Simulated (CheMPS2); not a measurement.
# A workflow on KCl (SMILES [Cl][K])

Aim: a series of 12 runs (DMRG/STO-6G) of ClK. The setting varied is the bond dimension. 

The results are computed with CheMPS2 1.8.12.

2 further runs of the same task are left out: 2 set aside as unsound or not needed.

**Experimental background.**

The values below come from reference works and describe the KCl monomer, not the dimer that also occurs in the vapour, nor the solid.

Thermochemistry gives the enthalpy of formation from the elements as −214.7 ± 0.4 kJ/mol at 298 K and −212.9 ± 0.4 kJ/mol at 0 K [2]. An older compilation has −215.9 kJ/mol [1]. For the bond energy, compiled thermochemical data give 101.5 kcal/mol at 298 K, for dissociation into gaseous K and Cl atoms [4]. The same figure appears elsewhere [5], beside an experimental bond energy of 101.7 kcal/mol [6]. To turn the 298 K value into a static well depth, one subtracts roughly 0.6 kcal/mol of thermal enthalpy and adds roughly 0.4 kcal/mol of zero-point energy, and a calculation without spin-orbit coupling gives a depth greater by a further 0.8 kcal/mol or so, because it misses the lowering of the chlorine atom's ground level.

Measurements of molecular geometry give an equilibrium distance of 266.7 pm for K³⁵Cl [7], also quoted as 0.267 nm [8].

Vibrational measurements place the stretch of K³⁵Cl at 279.8 cm⁻¹, labelled a fundamental [7]. The number is probably the harmonic constant instead, and is best compared with a computed harmonic wavenumber.

Measurements of the electric dipole moment give 34.28 × 10⁻³⁰ C m for K³⁵Cl [7]; other entries are 10.27 D [9] and 10.3 D [10]. Converted to the same unit, the three agree to about 0.01 D once rounding is allowed for.

Nuclear quadrupole coupling at ³⁵Cl has a magnitude of only 0.04 MHz [11], an old value given to one figure. It is tiny beside the coupling of covalently bound chlorine, as expected for a nearly spherical chloride ion.

Ionisation and electron-attachment energetics give a first ionisation energy of 8.0 ± 0.4 eV, marked as less certain [2], and an electron affinity of 0.582 ± 0.01 eV [3]. The former is thus much the looser constraint on a calculation.

Sources

[1] a printed reference work, on thermodynamic formation data of inorganic substances
[2] a printed reference work, on gas-phase ionization energies and ion thermochemistry of chlorine compounds
[3] a printed reference work, on electron affinities of molecules and radicals
[4] a printed reference work, on bond dissociation energies of gaseous molecules
[5] a printed reference work, on lone pairs, electronegativity and diatomic bond energies
[6] a printed reference work, on polar covalence and bond energies of gaseous halides
[7] a printed reference work, on ionic bonding in gas-phase alkali halide molecules
[8] a printed reference work, on ionic bonding in diatomic molecules
[9] a printed reference work, on bond lengths and dipole moments of small molecules
[10] a printed reference work, on intermolecular forces, dipole moments and molecular polarizabilities
[11] a printed reference work, on nuclear quadrupole coupling in diatomic halides

The runs below aren't set against these values.

## 1. The system as given

KCl: 2 atoms, total charge 0, spin state singlet. As SMILES, `[Cl][K]`. The shape comes from GFN2-xTB, which is rough for such elements, and wasn't checked as a minimum.

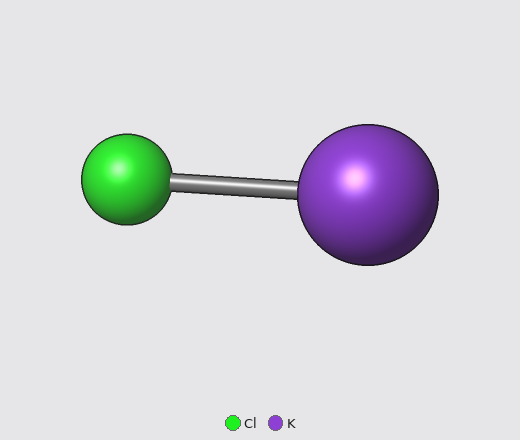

The structure, seen from a chosen angle (chlorine green, potassium purple).

## 2. A single-point energy at DMRG/STO-6G (ground state) (run 2)

integrals.py

```python
from pyscf import ao2mo, gto, mcscf, scf
from pyscf.tools import fcidump

mol = gto.M(atom="""
Cl     2.07440906    -0.73633178     1.04532090
K     -2.07440906     0.73633178    -1.04532090
""", basis="sto-6g", unit="bohr", charge=0, verbose=3)
print("basis functions                = %d" % (mol.nao))
mf = scf.RHF(mol)
mf.conv_tol = 1e-10
mf.max_cycle = 200
mf.kernel()
if not mf.converged:
    mf = mf.newton().run(mf.mo_coeff, mf.mo_occ)
print("SCF energy                     = %.10f" % (mf.e_tot))
# FCIDUMP for the DMRG program
cas = mcscf.CASCI(mf, 12, 16)
h1, ecore = cas.get_h1eff()
fcidump.from_integrals("FCIDUMP", h1, cas.get_h2eff(), 12, 16, nuc=ecore, ms=0)
```

dmrg.input

```
FCIDUMP = FCIDUMP
GROUP = 0
MULTIPLICITY = 1
NELECTRONS = 16
IRREP = 0
EXCITATION = 0
SWEEP_STATES = 5, 10, 10
SWEEP_ENERGY_CONV = 1e-04, 1e-04, 1e-06
SWEEP_MAX_SWEEPS = 3, 4, 6
SWEEP_NOISE_PREFAC = 0.05, 0.005, 0.0
SWEEP_DVDSON_RTOL = 3e-04, 3e-04, 3e-05
NOCC = 0
NACT = 12
NVIR = 0
MOLCAS_FIEDLER = TRUE
PRINT_CORR = TRUE
TMP_FOLDER = .
```

Run with:

```bash
$ python integrals.py && chemps2 --file=dmrg.input
```

The log of the run:

```text
$ python integrals.py
basis functions                = 22
converged SCF energy = -1055.28213083844
SCF energy                     = -1055.2821308384

$ chemps2 --file=dmrg.input

Running chemps2 version 1.8.12 () with the following options:

   FCIDUMP            = FCIDUMP
   GROUP              = c1
   MULTIPLICITY       = 1
   NELECTRONS         = 16
   IRREP              = A
   EXCITATION         = 0
   SWEEP_STATES       = [ 5 ; 10 ; 10 ]
   SWEEP_ENERGY_CONV  = [ 0.0001 ; 0.0001 ; 1e-06 ]
   SWEEP_MAX_SWEEPS   = [ 3 ; 4 ; 6 ]
   SWEEP_NOISE_PREFAC = [ 0.05 ; 0.005 ; 0 ]
   SWEEP_DVDSON_RTOL  = [ 0.0003 ; 0.0003 ; 3e-05 ]
   NOCC               = [ 0 ]
   NACT               = [ 12 ]
   NVIR               = [ 0 ]
   MOLCAS_2RDM        =
   MOLCAS_3RDM        =
   MOLCAS_F4RDM       =
   MOLCAS_FOCK        =
   MOLCAS_FIEDLER     = TRUE
   MOLCAS_MPS         = FALSE
   MOLCAS_STATE_AVG   = FALSE
   PRINT_CORR         = TRUE
   TMP_FOLDER         = .

CheMPS2::Hamiltonian : Reading FCIDUMP file FCIDUMP
CheMPS2::Hamiltonian : Finished reading FCIDUMP file FCIDUMP
   EdmistonRuedenberg::FiedlerGlobal : Cost function at start = 57.1697867820628
   EdmistonRuedenberg::FiedlerGlobal : Cost function at end   = 28.7431507101084
   EdmistonRuedenberg::FiedlerGlobal : Reordering = [ 6, 7, 4, 5, 11, 1, 8, 9, 10, 0, 2, 3 ].

   CheMPS2: a spin-adapted implementation of DMRG for ab initio quantum chemistry

   Stats: nIt(DAVIDSON) = 11
Energy at sites (10, 11) is -1050.33406741527
   Stats: nIt(DAVIDSON) = 14
Energy at sites (9, 10) is -1051.85870771002
   Stats: nIt(DAVIDSON) = 8
Energy at sites (8, 9) is -1052.60177089463
   Stats: nIt(DAVIDSON) = 11
Energy at sites (7, 8) is -1053.13283180365
   Stats: nIt(DAVIDSON) = 11
Energy at sites (6, 7) is -1053.40037833143
   Stats: nIt(DAVIDSON) = 19
Energy at sites (5, 6) is -1053.83121533613
   Stats: nIt(DAVIDSON) = 19
Energy at sites (4, 5) is -1054.537294161
   Stats: nIt(DAVIDSON) = 7
Energy at sites (3, 4) is -1054.54578824041
   Stats: nIt(DAVIDSON) = 6
Energy at sites (2, 3) is -1054.54642563476
   Stats: nIt(DAVIDSON) = 4
Energy at sites (1, 2) is -1054.5451010439
******************************************************************
***  Information on left sweep 0 of instruction 0:
***     Elapsed wall time        = 1.773807 seconds
***     Minimum energy           = -1054.54642563476
***     Maximum discarded weight = 0
******************************************************************
   Stats: nIt(DAVIDSON) = 1
Energy at sites (0, 1) is -1054.54510101773
   Stats: nIt(DAVIDSON) = 1
Energy at sites (1, 2) is -1054.54510101773
   Stats: nIt(DAVIDSON) = 6
Energy at sites (2, 3) is -1054.54681339851
   Stats: nIt(DAVIDSON) = 10
Energy at sites (3, 4) is -1054.5481526666
   Stats: nIt(DAVIDSON) = 8
Energy at sites (4, 5) is -1054.57505159025
   Stats: nIt(DAVIDSON) = 8
Energy at sites (5, 6) is -1055.08393448389
   Stats: nIt(DAVIDSON) = 4
[... 10 lines left out ...]
***     Minimum energy           = -1055.09447189518
***     Maximum discarded weight = 0.0010302329614027
[... 6 lines left out ...]
***     Minimum energy           = -1055.27989645024
***     Maximum discarded weight = 0.000207218541850849
[... 5 lines left out ...]
***     Minimum energy           = -1055.29140669621
***     Maximum discarded weight = 0.000192870500565412
[... 6 lines left out ...]
***     Minimum energy           = -1055.29350971796
***     Maximum discarded weight = 0.00025299300191776
[... 5 lines left out ...]
***     Minimum energy           = -1055.29366876628
***     Maximum discarded weight = 0.000307252679944377
[... 7 lines left out ...]
***     Maximum discarded weight during the last sweep     = 0.000307252679944377
[... 5 lines left out ...]
***     Minimum energy           = -1055.2963125399
***     Maximum discarded weight = 2.09986969951584e-05
[... 5 lines left out ...]
***     Minimum energy           = -1055.29650235275
***     Maximum discarded weight = 4.77116578217477e-05
[... 6 lines left out ...]
***     Minimum energy           = -1055.29746453219
***     Maximum discarded weight = 4.86554505737507e-05
[... 5 lines left out ...]
***     Minimum energy           = -1055.29746531551
***     Maximum discarded weight = 4.87001107110932e-05
[... 6 lines left out ...]
***     Minimum energy           = -1055.29746533242
***     Maximum discarded weight = 4.86863135175586e-05
[... 5 lines left out ...]
***     Minimum energy           = -1055.29746533298
***     Maximum discarded weight = 4.86912971396144e-05
[... 7 lines left out ...]
***     Maximum discarded weight during the last sweep     = 4.86912971396144e-05
[... 5 lines left out ...]
***     Minimum energy           = -1055.29746536357
***     Maximum discarded weight = 4.8610327010273e-05
[... 5 lines left out ...]
***     Minimum energy           = -1055.29746536354
***     Maximum discarded weight = 4.86108651145814e-05
[... 6 lines left out ...]
***     Minimum energy encountered during the last sweep   = -1055.29746536354
***     Maximum discarded weight during the last sweep     = 4.86108651145814e-05
******************************************************************
********************************************
***  2-RDM and Correlations calculation  ***
********************************************
   N(N-1)                     = 240
   Double trace of DMRG 2-RDM = 240
   Econst + 0.5 * trace(2DM-A * Ham) = -1055.29738163319
   NOON of irrep A = [ 1.99988884558491 , 1.99988844132902 , 1.9998564189208 , 1.9998548885064 , 1.99714501682636 , 1.99648282517492 , 1.99648121413893 , 1.99061182976132 , 0.00953392498020693 , 0.0035824721818688 , 0.00358109155306976 , 0.00309303104218479 ].
   Single-orbital entropies (Hamiltonian index order is used!) = [ 0.000764093210341789 , 0.0198810376954218 , 0.023461915471307 , 0.0234544998475574 , 0.00655848458021302 , 0.0443662139515356 , 0.000600193088485053 , 0.000602001462974938 , 0.0395733578535905 , 0.0236981841743118 , 0.0236900032622776 , 0.0417265918920101 ].
   Idistance(0) = 0.233992643742032
   Idistance(1) = 0.618545528983245
   Idistance(2) = 2.1289996098173
***************************************************
***  Timing information 2-RDM and Correlations  ***
***************************************************
***     Elapsed wall time        = 0.094061 seconds
***************************************************
--------------------------------------------------------
Spin correlation function = 4 * ( < S_i^z S_j^z > - < S_i^z > * < S_j^z > )
Hamiltonian index order is used!

   Columns 1 to 8

   -0.000000   -0.000000   -0.000000   -0.000000   -0.000000    0.000000   -0.000000   -0.000000
   -0.000000    0.002058   -0.000193   -0.000191   -0.000031   -0.000025   -0.000000   -0.000000
   -0.000000   -0.000193    0.002383   -0.000235   -0.000005    0.000008   -0.000000   -0.000000
[... 8 lines of this table left out ...]
    0.000000   -0.001296    0.000119    0.000117   -0.000277   -0.000479   -0.000000   -0.000000

   Columns 9 to 12

   -0.000000   -0.000000   -0.000000    0.000000
   -0.000637    0.000158    0.000156   -0.001296
   -0.000020   -0.002028   -0.000030    0.000119
[... 8 lines of this table left out ...]
   -0.001942   -0.000147   -0.000145    0.004049

--------------------------------------------------------
Spin-flip correlation function = < S_i^+ S_j^- > + < S_i^- S_j^+ >
Hamiltonian index order is used!

   Columns 1 to 8

   -0.000000    0.000000    0.000000    0.000000    0.000000    0.000000    0.000000    0.000000
    0.000000    0.002058   -0.000193   -0.000191   -0.000031   -0.000025   -0.000000   -0.000000
    0.000000   -0.000193    0.002383   -0.000235   -0.000005    0.000008    0.000000    0.000000
[... 8 lines of this table left out ...]
    0.000000   -0.001296    0.000119    0.000117   -0.000277   -0.000479   -0.000000   -0.000000

   Columns 9 to 12

    0.000000    0.000000    0.000000    0.000000
   -0.000637    0.000158    0.000156   -0.001296
   -0.000020   -0.002028   -0.000030    0.000119
[... 8 lines of this table left out ...]
   -0.001942   -0.000147   -0.000145    0.004049

--------------------------------------------------------
Density correlation function = < n_i n_j > - < n_i > * < n_j >
Hamiltonian index order is used!

   Columns 1 to 8

    0.000290    0.000000   -0.000000   -0.000000   -0.000000   -0.000000   -0.000000   -0.000000
    0.000000    0.003720    0.000940    0.000940    0.000056    0.000081   -0.000000   -0.000000
   -0.000000    0.000940    0.004764    0.001148    0.000067    0.000221    0.000000    0.000000
[... 8 lines of this table left out ...]
   -0.000033   -0.002608   -0.000889   -0.000888   -0.001014   -0.009052   -0.000090   -0.000090

   Columns 9 to 12

   -0.000134   -0.000061   -0.000061   -0.000033
   -0.001211   -0.000959   -0.000958   -0.002608
   -0.000440   -0.004326   -0.001484   -0.000889
[... 8 lines of this table left out ...]
    0.002107    0.000870    0.000869    0.010817

--------------------------------------------------------
Singlet diradical correlation function = < d_i,up d_j,down > + < d_i,down d_j,up > - < d_i,up > * < d_j,down > - < d_i,down > * < d_j,up >
Hamiltonian index order is used!

   Columns 1 to 8

   -0.000000    0.000000    0.000000    0.000000    0.000000    0.000000    0.000000    0.000000
    0.000000   -0.000002    0.000555    0.000554    0.000043    0.000058   -0.000000   -0.000000
    0.000000    0.000555   -0.000003    0.000675    0.000035    0.000099   -0.000000   -0.000000
[... 8 lines of this table left out ...]
    0.000000    0.001368    0.000361    0.000362    0.000292    0.000591    0.000000    0.000000

   Columns 9 to 12

    0.000000    0.000000    0.000000    0.000000
    0.000639    0.000380    0.000381    0.001368
    0.000183    0.002070    0.000554    0.000361
[... 8 lines of this table left out ...]
    0.002027    0.000495    0.000493   -0.000008

--------------------------------------------------------
Two-orbital mutual information = 0.5 * ( s1(i) + s1(j) - s2(i,j) ) * ( 1 - delta(i,j) )
Hamiltonian index order is used!

   Columns 1 to 8

    0           0.000030    0.000039    0.000039    0.000011    0.000050    0.000020    0.000020
    0.000030    0           0.002234    0.002233    0.000180    0.000234    0.000007    0.000007
    0.000039    0.002234    0           0.002785    0.000100    0.000311    0.000026    0.000026
[... 8 lines of this table left out ...]
    0.000065    0.006300    0.001673    0.001673    0.001942    0.015003    0.000158    0.000158

   Columns 9 to 12

    0.000276    0.000128    0.000128    0.000065
    0.002453    0.002249    0.002248    0.006300
    0.000628    0.012526    0.003127    0.001673
[... 8 lines of this table left out ...]
    0.008235    0.001672    0.001671    0

--------------------------------------------------------
```

Wall time 4.6 s (1 thread of Arm Neoverse V1, shared host); peak memory 0.1 GiB.

(Continued in part 2 of 4.)
